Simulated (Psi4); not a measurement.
# B3LYP/pcseg-2 (sweep point 10) run of BrF (bromine fluoride)

Aim: the energy change on altering one bond length of BrF (bromine fluoride) at B3LYP/pcseg-2 (sweep point 10), from 2 runs. 

Program for the calculation: Psi4 1.11.

**What is known from experiment.**

All values here are compiled ones for gaseous BrF, better suited to checking a calculation broadly than to fine tests.

The bond length is given as 1.76 Å, mainly from molecular spectroscopy [4], and as 1.7556 Å [5]. The second is an older value, slightly below the usual equilibrium length of 1.76 Å, so its last two digits should carry little weight.

The bond dissociation energy is 59.4 kcal/mol at 298 K [9]. The same figure recurs elsewhere [10][11] and counts once; it is old, and some later compilations give more. A static calculation without spin-orbit coupling should come out roughly 4 kcal/mol higher, mostly because of the splitting in atomic bromine. Zero-point energy, about 1 kcal/mol, is nearly cancelled by the thermal correction to 298 K.

The formation enthalpy is −58.6 kJ/mol at 298.15 K [1], −12.1 ± 0.4 kcal/mol (about −51 kJ/mol) at 0 K [3], and −93.8 kJ/mol in another compilation [2]. The first two agree once the heat content of the elements, chiefly condensed bromine, is allowed for. Combined with the enthalpies of the gaseous atoms, −58.6 kJ/mol also reproduces the dissociation energy above, whereas −93.8 kJ/mol would require a bond stronger by some 35 kJ/mol and is doubtful.

The dipole moment is listed as 1.42 D [6] and 1.29 D [7]. The lower figure is an old microwave value, and later measurements support the higher.

The ⁷⁹Br quadrupole coupling is 1089.0 MHz in magnitude [8], an old value that tests the size of the computed field gradient but not its sign.

Sources

[1] a printed reference work, on standard electrode potentials and thermochemical data tables
[2] a printed reference work, on standard thermodynamic properties of inorganic substances
[3] a printed reference work, on enthalpies of formation of small gas molecules
[4] a printed reference work, on bond energies and bond lengths of simple molecules
[5] a printed reference work, on bond force constants and lengths of diatomic molecules
[6] a printed reference work, on molecular shape, bond polarity and dipole moments
[7] a printed reference work, on preparation and properties of halogen fluorides
[8] a printed reference work, on nuclear quadrupole coupling in diatomic halides
[9] a printed reference work, on bond dissociation energies of gaseous molecules
[10] a printed reference work, on lone pairs, electronegativity and diatomic bond energies
[11] a printed reference work, on thermodynamic properties of gaseous interhalogen compounds

The runs below aren't set against these values.

### 1 The molecule

BrF: 2 atoms, total charge 0, spin state singlet. SMILES: `FBr`. The coordinates come from a PBE0-D4/def2-TZVP relaxation.

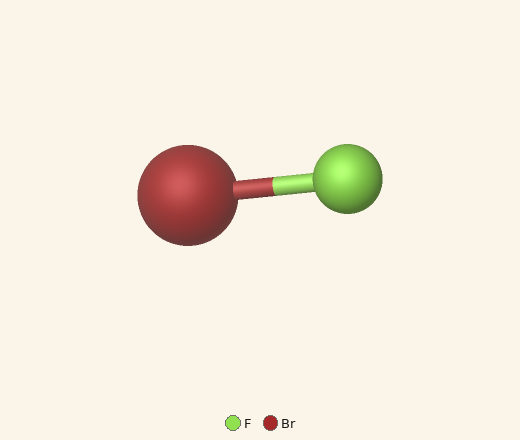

Viewed from a chosen angle; fluorine green, bromine red.

### 2 A single-point energy at B3LYP/pcseg-2 (sweep point 10)

job.in

```
memory 1600 mb

molecule {
  F      0.000000     0.000000     0.023210
  Br     0.000000     0.000000     1.776730
  units angstrom
  symmetry c1
}

set basis pcseg-2
set puream true
set scf_type pk
set dft_radial_points 99
set dft_spherical_points 590

energy("b3lyp")
```

Run with:

```console
psi4 -n 1 job.in job.out
```

job.out:

```text
[...]
  Running in c1 symmetry.
[...]
  Nuclear repulsion =   95.060690132447888
[...]
  Multiplicity = 1
[...]
  Nalpha       = 22
  Nbeta        = 22
[...]
    Number of basis functions: 73
[...]
   @RKS iter   1: -2673.84598309546845   -1.39239e+00   1.54402e-02 ADIIS/DIIS
[...]
   @RKS iter   8: -2674.05568252085050   -7.07769e-09   1.52918e-07 DIIS
[...]
    Orbital Energies [Eh]
    ---------------------
    Doubly Occupied:
       1A   -482.828537     2A    -62.507030     3A    -56.321810
       4A    -56.314574     5A    -56.314574     6A    -24.715566
       7A     -8.757471     8A     -6.594664     9A     -6.571901
      10A     -6.571901    11A     -2.707499    12A     -2.701096
      13A     -2.701096    14A     -2.682991    15A     -2.682991
      16A     -1.218471    17A     -0.800499    18A     -0.516317
      19A     -0.473008    20A     -0.473008    21A     -0.316592
      22A     -0.316592
[...]
  @RKS Final Energy: -2674.05568252085050
   => Energetics <=
    Nuclear Repulsion Energy =             95.0606901324478883
    One-Electron Energy =               -3910.4780936989141082
    Two-Electron Energy =                1223.2676373247581978
    DFT Exchange-Correlation Energy =     -81.9059162791421471
    Empirical Dispersion Energy =           0.0000000000000000
    VV10 Nonlocal Energy =                  0.0000000000000000
    Total Energy =                      -2674.0556825208504961
[...]
 Multipole Moments:
 ------------------------------------------------------------------------------------
     Multipole            Electronic (a.u.)      Nuclear  (a.u.)        Total (a.u.)
 ------------------------------------------------------------------------------------
 L = 1.  Multiply by 2.5417464519 to convert [e a0] to [Debye]
 Dipole X            :          0.0000000            0.0000000            0.0000000
 Dipole Y            :          0.0000000            0.0000000            0.0000000
 Dipole Z            :          2.0980089           -1.5337389            0.5642700
 Magnitude           :                                                    0.5642700
[...]
```

Run time: 6.9 s. Hardware: 1 thread of Intel Xeon at 2.70GHz, shared host; peak memory 0.52 GiB.

### 3 The distorted shape at the same level

brf.dat

```
memory 1600 mb

molecule {
  0 1
  F      0.000000     0.000000    -0.853570
  Br     0.000000     0.000000     1.776730
  symmetry c1
}

set {
  puream true
  scf_type pk
  dft_radial_points 99
  dft_spherical_points 590
}

e, wfn = energy("b3lyp/pcseg-2", return_wfn=True)
print_variables()
```

Run with:

```console
psi4 -i brf.dat -o brf.out -n 1
```

brf.out:

```text
[...]
  Running in c1 symmetry.
[...]
  Nuclear repulsion =   63.373311546610658
[...]
  Multiplicity = 1
[...]
  Nalpha       = 22
  Nbeta        = 22
[...]
    Number of basis functions: 73
[...]
   @RKS iter   1: -2673.67610612635508   -1.57077e+00   1.58179e-02 DIIS/ADIIS
[...]
   @RKS iter  10: -2673.95833928546472   -4.15439e-08   4.07275e-07 DIIS
[...]
    Orbital Energies [Eh]
    ---------------------
    Doubly Occupied:
       1A   -482.862394     2A    -62.540108     3A    -56.355406
       4A    -56.347598     5A    -56.347598     6A    -24.695915
       7A     -8.788251     8A     -6.626140     9A     -6.602318
      10A     -6.602318    11A     -2.738219    12A     -2.732040
      13A     -2.732040    14A     -2.713234    15A     -2.713234
      16A     -1.124875    17A     -0.828282    18A     -0.418466
      19A     -0.401575    20A     -0.401575    21A     -0.361849
      22A     -0.361849
[...]
  @RKS Final Energy: -2673.95833928546472
   => Energetics <=
    Nuclear Repulsion Energy =             63.3733115466106582
    One-Electron Energy =               -3846.5776888138052527
    Two-Electron Energy =                1191.0229055012628123
    DFT Exchange-Correlation Energy =     -81.7768675195329990
    Empirical Dispersion Energy =           0.0000000000000000
    VV10 Nonlocal Energy =                  0.0000000000000000
    Total Energy =                      -2673.9583392854647172
[...]
 Multipole Moments:
 ------------------------------------------------------------------------------------
     Multipole            Electronic (a.u.)      Nuclear  (a.u.)        Total (a.u.)
 ------------------------------------------------------------------------------------
 L = 1.  Multiply by 2.5417464519 to convert [e a0] to [Debye]
 Dipole X            :          0.0000000            0.0000000            0.0000000
 Dipole Y            :          0.0000000            0.0000000            0.0000000
 Dipole Z            :          3.5611259           -2.3006258            1.2605000
 Magnitude           :                                                    1.2605000
[...]
```

It took 6.9 s on 1 thread of Intel Xeon at 2.70GHz, shared host; peak memory 0.5 GiB.

### 4 Outcome

Level: B3LYP/pcseg-2 (sweep point 10).

| quantity | value |
| --- | --- |
| first shape: total energy | -2674.05568 Eh |
| first shape: dipole moment | 1.43 D |
| first shape: HOMO energy | -8.61 eV |
| first shape: LUMO energy | -3.68 eV |
| first shape: HOMO–LUMO gap | 4.94 eV |
| distorted shape: total energy | -2673.95834 Eh |
| distorted shape: dipole moment | 3.20 D |
| distorted shape: HOMO energy | -9.85 eV |
| distorted shape: LUMO energy | -7.99 eV |
| distorted shape: HOMO–LUMO gap | 1.86 eV |
| energy change with the F1–Br2 bond stretched from 1.754 to 2.630 Å | 2.649 eV |

In words: One bond (distorted shape) is far stretched, which a spin-restricted single reference describes badly; a broken-symmetry solution may lie lower. With the F1–Br2 bond stretched from 1.754 to 2.630 Å the energy rises by 2.65 eV (256 kJ/mol). The first shape isn't relaxed at this level, so the change isn't measured from a minimum. A restricted reference can't describe the breaking bond well at this length.
